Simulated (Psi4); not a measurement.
# GeH3F (GeFH3): a chain of runs

We compute a series of 9 runs (B97-3c/def2-mTZVP, UB97-3c/def2-mTZVP) of FGeH3. 

Program for the calculation: Psi4 1.11.

**What is known from experiment.**

Vibrational spectroscopy of the gas gives all six fundamentals of this C₃ᵥ molecule, here as compiled values. The Ge–H stretches lie at 2120.6 cm⁻¹ (ν₁, a₁) and 2131.8 cm⁻¹ (ν₄, e) [1]. The GeH₃ deformations follow at 859.0 cm⁻¹ (ν₂, a₁) and 874.2 cm⁻¹ (ν₅, e), the Ge–F stretch at 689.1 cm⁻¹ (ν₃, a₁) and the GeH₃ rock at 642.5 cm⁻¹ (ν₆, e) [1]. These are observed fundamentals, so they include anharmonicity. It matters most for the Ge–H stretches, where harmonic wavenumbers lie higher by very roughly 70 cm⁻¹.

Microwave and infrared spectroscopy together give a Ge–F bond length of 1.732 Å in the gas, also a compiled value [2]. Zero-point motion generally makes a bond length derived from rotational constants slightly longer than the equilibrium one, here by perhaps a few thousandths of an ångström.

Photoelectron spectroscopy of the gas gives a compiled vertical ionisation energy of 12.3 eV for the 2e orbital [3]. The label counts valence orbitals only, since an all-electron numbering would also include e orbitals of the germanium core. The matching calculated quantity is the energy difference between cation and neutral molecule, both at the neutral geometry; an adiabatic value would also include the relaxation of the cation.

Sources

[1] a printed reference work, on vibrational frequencies of small polyatomic molecules
[2] a printed reference work, on gas-phase molecular structures, bond lengths and angles
[3] a printed reference work, on photoelectron ionization energies of small inorganic molecules

The runs below aren't set against these values.

## (1) The molecule

GeH3F: 5 atoms, total charge 0, spin state singlet. As SMILES, `[H][Ge]([H])([H])[F]`. The shape comes from GFN2-xTB, which is rough for such elements, and wasn't checked as a minimum. The run starts from this shape.

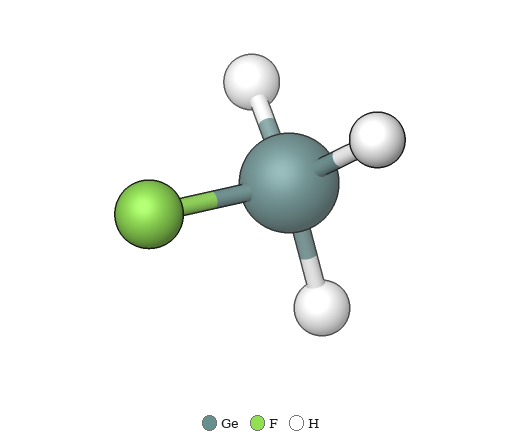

The structure, seen from a chosen angle (germanium teal, fluorine green, hydrogen white).

## (2) A geometry optimisation at B97-3c/def2-mTZVP (density fitting) (run 1)

File job.in:

```
memory 1600 mb

molecule {
  0 1
  Ge    -0.001260     0.000720    -0.139740
  F      0.010260    -0.018210     1.594920
  H      1.448570     0.011740    -0.494610
  H     -0.731820     1.260740    -0.465520
  H     -0.725750    -1.254990    -0.495050
  units angstrom
  symmetry c1
}


e, wfn = optimize("b97-3c", return_wfn=True)
print_variables()
```

Run with:

```
psi4 job.in job.out -n 1
```

job.out:

```text
[...]
  Running in c1 symmetry.
[...]
  Nuclear repulsion =  128.149118000461129
[...]
  Multiplicity = 1
[...]
  Nalpha       = 22
  Nbeta        = 22
[...]
    Number of basis functions: 64
[...]
   @DF-RKS iter   1: -2177.60572085370950   -1.39653e+00   4.97908e-02 ADIIS/DIIS
[...]
   @DF-RKS iter   7: -2179.35675572312357   -1.36424e-12   2.86520e-09 DIIS
[...]
  @DF-RKS Final Energy: -2179.35675572312357
   => Energetics <=
    Nuclear Repulsion Energy =            126.2638362935338705
    One-Electron Energy =               -3288.9279283018540809
    Two-Electron Energy =                1074.6977568147126476
    DFT Exchange-Correlation Energy =     -91.3754719156591761
    Empirical Dispersion Energy =          -0.0149486138571873
    VV10 Nonlocal Energy =                  0.0000000000000000
    Total Energy =                      -2179.3567557231235696
[...]
  -Total Gradient:
     Atom            X                  Y                   Z
    ------   -----------------  -----------------  -----------------
       1       -0.000011392407    -0.000024961821    -0.000249608755
       2        0.000003565724     0.000006376045     0.000029923323
       3       -0.000019825601     0.000017032142    -0.000113679921
       4        0.000013863213    -0.000008348501    -0.000112243868
       5        0.000007247260     0.000021733805    -0.000116726286
[...]
```

The script printed:

```text
Optimizer: Optimization complete!
```

It took 32 s on 1 thread of Intel Xeon Platinum 8259CL at 2.50GHz (Skylake/Cascade Lake), shared host; peak memory 0.44 GiB.

Steps, from the record of the run:

```csv
step,energy from the first frame kept (eV),largest force (eV/Å)
0,0.0000,0.7010
1,-0.0574,0.3846
2,-0.0646,0.2585
3,-0.0669,0.0524
4,-0.0669,0.0129
```

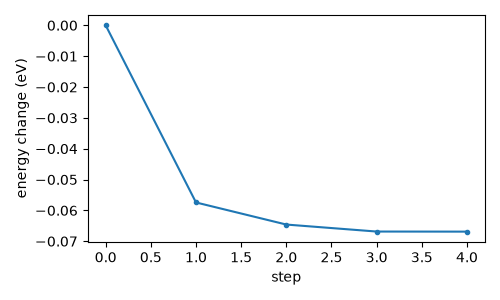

Energy along the run.

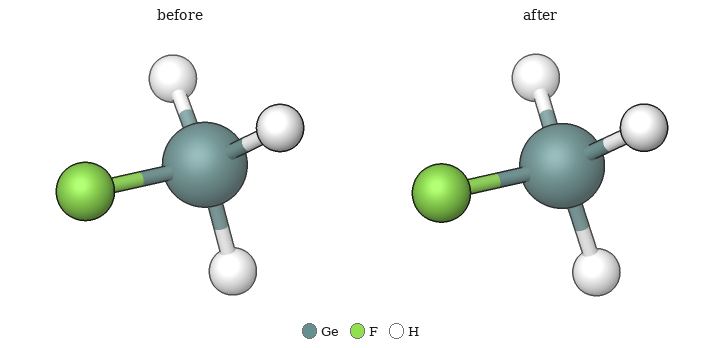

Before and after, at one scale.

After the run. Bond lengths: Ge1–F2 1.752 Å, Ge1–H3 1.528 Å, Ge1–H4 1.528 Å, Ge1–H5 1.528 Å. Angles: F2–Ge1–H3 106.6°, F2–Ge1–H4 106.6°, F2–Ge1–H5 106.6°, H3–Ge1–H4 112.2°, H3–Ge1–H5 112.2°, H4–Ge1–H5 112.2°.

## (3) The doublet cation: a single-point energy at UB97-3c/def2-mTZVP (density fitting) (run 2)

File input.dat:

```
memory 1600 MB

molecule mol {
  1 2
  Ge
  F 1 1.752481
  H 1 1.527966 2 106.56204
  H 1 1.527978 3 112.20097 2 116.26827
  H 1 1.527956 3 112.22377 4 127.4395
  units angstrom
  symmetry c1
}

set {
  reference uks
}

energy('b97-3c')
```

Run with:

```
psi4 -n 1 input.dat output.dat
```

output.dat:

```text
Psi4 1.11 release

   => Loading Basis Set <=

    Name: DEF2-MTZVP
    Role: ORBITAL
    Keyword: BASIS

   => B973C: Empirical Dispersion <=

        s6 =       1.000000
        s8 =       1.500000
        a1 =       0.370000
        a2 =       4.100000
        s9 =       1.000000

[... 150 lines left out ...]
   @DF-UKS iter   3: -2178.17407573561559   -1.17522e+01   3.25182e-02 ADIIS/DIIS
[... 5 lines left out ...]
   @DF-UKS iter   9: -2178.90762437481635   -2.90449e-03   1.57474e-03 ADIIS/DIIS
[... 6 lines left out ...]
   @DF-UKS iter  96: -2178.90879535948125   -5.62764e-03   1.50017e-03 ADIIS/DIIS
[... 5 lines left out ...]
PsiException: Could not converge SCF iterations in 100 iterations.
[... 1 line left out ...]
  Failed to converge.
[... 1 line left out ...]

psi4.driver.p4util.exceptions.SCFConvergenceError: Could not converge SCF iterations in 100 iterations.

Printing out the relevant lines from the Psithon --> Python processed input file:
      units angstrom
      symmetry c1
    ""","mol")
    core.IO.set_default_namespace("mol")
    core.set_global_option("REFERENCE", "uks")
--> energy('b97-3c')

!-------------------------------------------------------!
!                                                       !
!  Could not converge SCF iterations in 100 iterations. !
!                                                       !
!-------------------------------------------------------!

    Psi4 run time: 0:00:48.70
```

Wall time 51 s (1 thread of Intel Xeon Platinum 8259CL at 2.50GHz (Skylake/Cascade Lake), shared host); peak memory 0.42 GiB.

The run stopped without converging.

Runs 3 to 4 aren't shown in full; the table further down has their settings and results.

## (4) The doublet cation: a single-point energy at UB97-3c/def2-mTZVP (density fitting) (run 5)

input.dat, as its differences from that of step 3:

```diff
@@ -14,3 +14,7 @@
 set {
-  reference uks
+  reference               uks
+  d_convergence           1e-06
+  maxiter                 100
+  soscf                   true
+  soscf_start_convergence 0.001
 }
```

Run with:

```
psi4 -n 1 input.dat output.dat
```

output.dat:

```text
Psi4 1.11 release

   => Loading Basis Set <=

    Name: DEF2-MTZVP
    Role: ORBITAL
    Keyword: BASIS

   => B973C: Empirical Dispersion <=

        s6 =       1.000000
        s8 =       1.500000
        a1 =       0.370000
        a2 =       4.100000
        s9 =       1.000000

[... 150 lines left out ...]
   @DF-UKS iter   3: -2178.17407573561559   -1.17522e+01   3.25182e-02 DIIS/ADIIS
[... 5 lines left out ...]
   @DF-UKS iter   9: -2178.90762437481635   -2.90449e-03   1.57474e-03 DIIS/ADIIS
[... 6 lines left out ...]
   @DF-UKS iter  96: -2178.90879535948125   -5.62764e-03   1.50017e-03 DIIS/ADIIS
[... 5 lines left out ...]
PsiException: Could not converge SCF iterations in 100 iterations.
[... 1 line left out ...]
  Failed to converge.
[... 4 lines left out ...]
psi4.driver.p4util.exceptions.SCFConvergenceError: Could not converge SCF iterations in 100 iterations.

Printing out the relevant lines from the Psithon --> Python processed input file:
    core.set_global_option("REFERENCE", "uks")
    core.set_global_option("D_CONVERGENCE", 1e-06)
    core.set_global_option("MAXITER", 100)
    core.set_global_option("SOSCF", "true")
    core.set_global_option("SOSCF_START_CONVERGENCE", 0.001)
--> energy('b97-3c')

!-------------------------------------------------------!
!                                                       !
!  Could not converge SCF iterations in 100 iterations. !
!                                                       !
!-------------------------------------------------------!

    Psi4 run time: 0:00:48.42
```

It took 51 s on 1 thread of Intel Xeon Platinum 8259CL at 2.50GHz (Skylake/Cascade Lake), shared host; peak memory 0.42 GiB.

The iterations ended before the threshold was met.

Runs 6 to 8 aren't shown in full; the table further down has their settings and results.

## (5) The doublet cation: a geometry optimisation at UB97-3c/def2-mTZVP (density fitting) (run 9)

File job.inp:

```
memory 1600 mb

molecule {
  1 2
  Ge    -0.00229791     0.00184059    -0.26530432
  F      0.01936780    -0.03638290     3.04611379
  H      2.75988453     0.02092494    -1.10630237
  H     -1.39881496     2.40369573    -1.05159857
  H     -1.38380865    -2.38967396    -1.10748722
  units au
  symmetry c1
}

set {
  reference               uks
  d_convergence           1e-06
  maxiter                 100
  soscf                   true
  soscf_start_convergence 0.001
}

energy_value = optimize("b97-3c")
print_variables()
```

Run with:

```
psi4 -i job.inp -o job.out -n 1
```

job.out:

```text
Psi4 1.11 release

gradient() will perform analytic gradient computation.

   => Loading Basis Set <=

    Name: DEF2-MTZVP
    Role: ORBITAL
    Keyword: BASIS

   => B973C: Empirical Dispersion <=

        s6 =       1.000000
        s8 =       1.500000
        a1 =       0.370000
        a2 =       4.100000
        s9 =       1.000000

[... 150 lines left out ...]
   @DF-UKS iter   3: -2178.17407364232031   -1.17523e+01   3.25183e-02 ADIIS/DIIS
[... 5 lines left out ...]
   @DF-UKS iter   9: -2178.90762322565433   -2.90325e-03   1.57467e-03 ADIIS/DIIS
[... 6 lines left out ...]
   @DF-UKS iter  96: -2178.90635591356522    1.43121e-03   1.69991e-03 ADIIS/DIIS
[... 5 lines left out ...]
PsiException: Could not converge SCF iterations in 100 iterations.
[... 1 line left out ...]
  Failed to converge.
[... 4 lines left out ...]
psi4.driver.p4util.exceptions.SCFConvergenceError: Could not converge SCF iterations in 100 iterations.

Printing out the relevant lines from the Psithon --> Python processed input file:
    core.set_global_option("REFERENCE", "uks")
    core.set_global_option("D_CONVERGENCE", 1e-06)
    core.set_global_option("MAXITER", 100)
    core.set_global_option("SOSCF", "true")
    core.set_global_option("SOSCF_START_CONVERGENCE", 0.001)
--> energy_value = optimize("b97-3c")
    print_variables()

!-------------------------------------------------------!
!                                                       !
!  Could not converge SCF iterations in 100 iterations. !
!                                                       !
!-------------------------------------------------------!

    Psi4 run time: 0:00:51.27
```

Wall time 53 s (1 thread of Intel Xeon Platinum 8259CL at 2.50GHz (Skylake/Cascade Lake), shared host); peak memory 0.43 GiB.

The run stopped without converging.

## (6) All runs side by side

```
run                                              level      task  level shift  level shift cutoff  partner    energy (Eh)  wall time
  1                B97-3c/def2-mTZVP (density fitting)  optimise            –                   –     base   -2179.356756       32 s
  2               UB97-3c/def2-mTZVP (density fitting)    energy            –                   –   cation  not converged       51 s
  3               UB97-3c/def2-mTZVP (density fitting)    energy          0.3               1e-09   cation  not converged       76 s
  4  UB97-3c/def2-mTZVP (density fitting, mom start 5)    energy            –                   –   cation  not converged       54 s
  5               UB97-3c/def2-mTZVP (density fitting)    energy            –                   –   cation  not converged       51 s
  6               UB97-3c/def2-mTZVP (density fitting)  optimise            –                   –   cation  not converged       54 s
  7               UB97-3c/def2-mTZVP (density fitting)  optimise          0.3               1e-09   cation  not converged       80 s
  8  UB97-3c/def2-mTZVP (density fitting, mom start 5)  optimise            –                   –   cation  not converged       54 s
  9               UB97-3c/def2-mTZVP (density fitting)  optimise            –                   –   cation  not converged       53 s
```

## (7) What came out

| quantity | value |
| --- | --- |
| run 1, B97-3c/def2-mTZVP: total energy at the end | -2179.35676 Eh |
| run 1, B97-3c/def2-mTZVP: dipole moment | 2.20 D |
| run 1, B97-3c/def2-mTZVP: HOMO energy | -8.19 eV |
| run 1, B97-3c/def2-mTZVP: LUMO energy | -0.87 eV |
| run 1, B97-3c/def2-mTZVP: HOMO–LUMO gap | 7.33 eV |

All runs together took 8.4 min, the longest 80 s. 8 of the 9 runs gave no usable result.
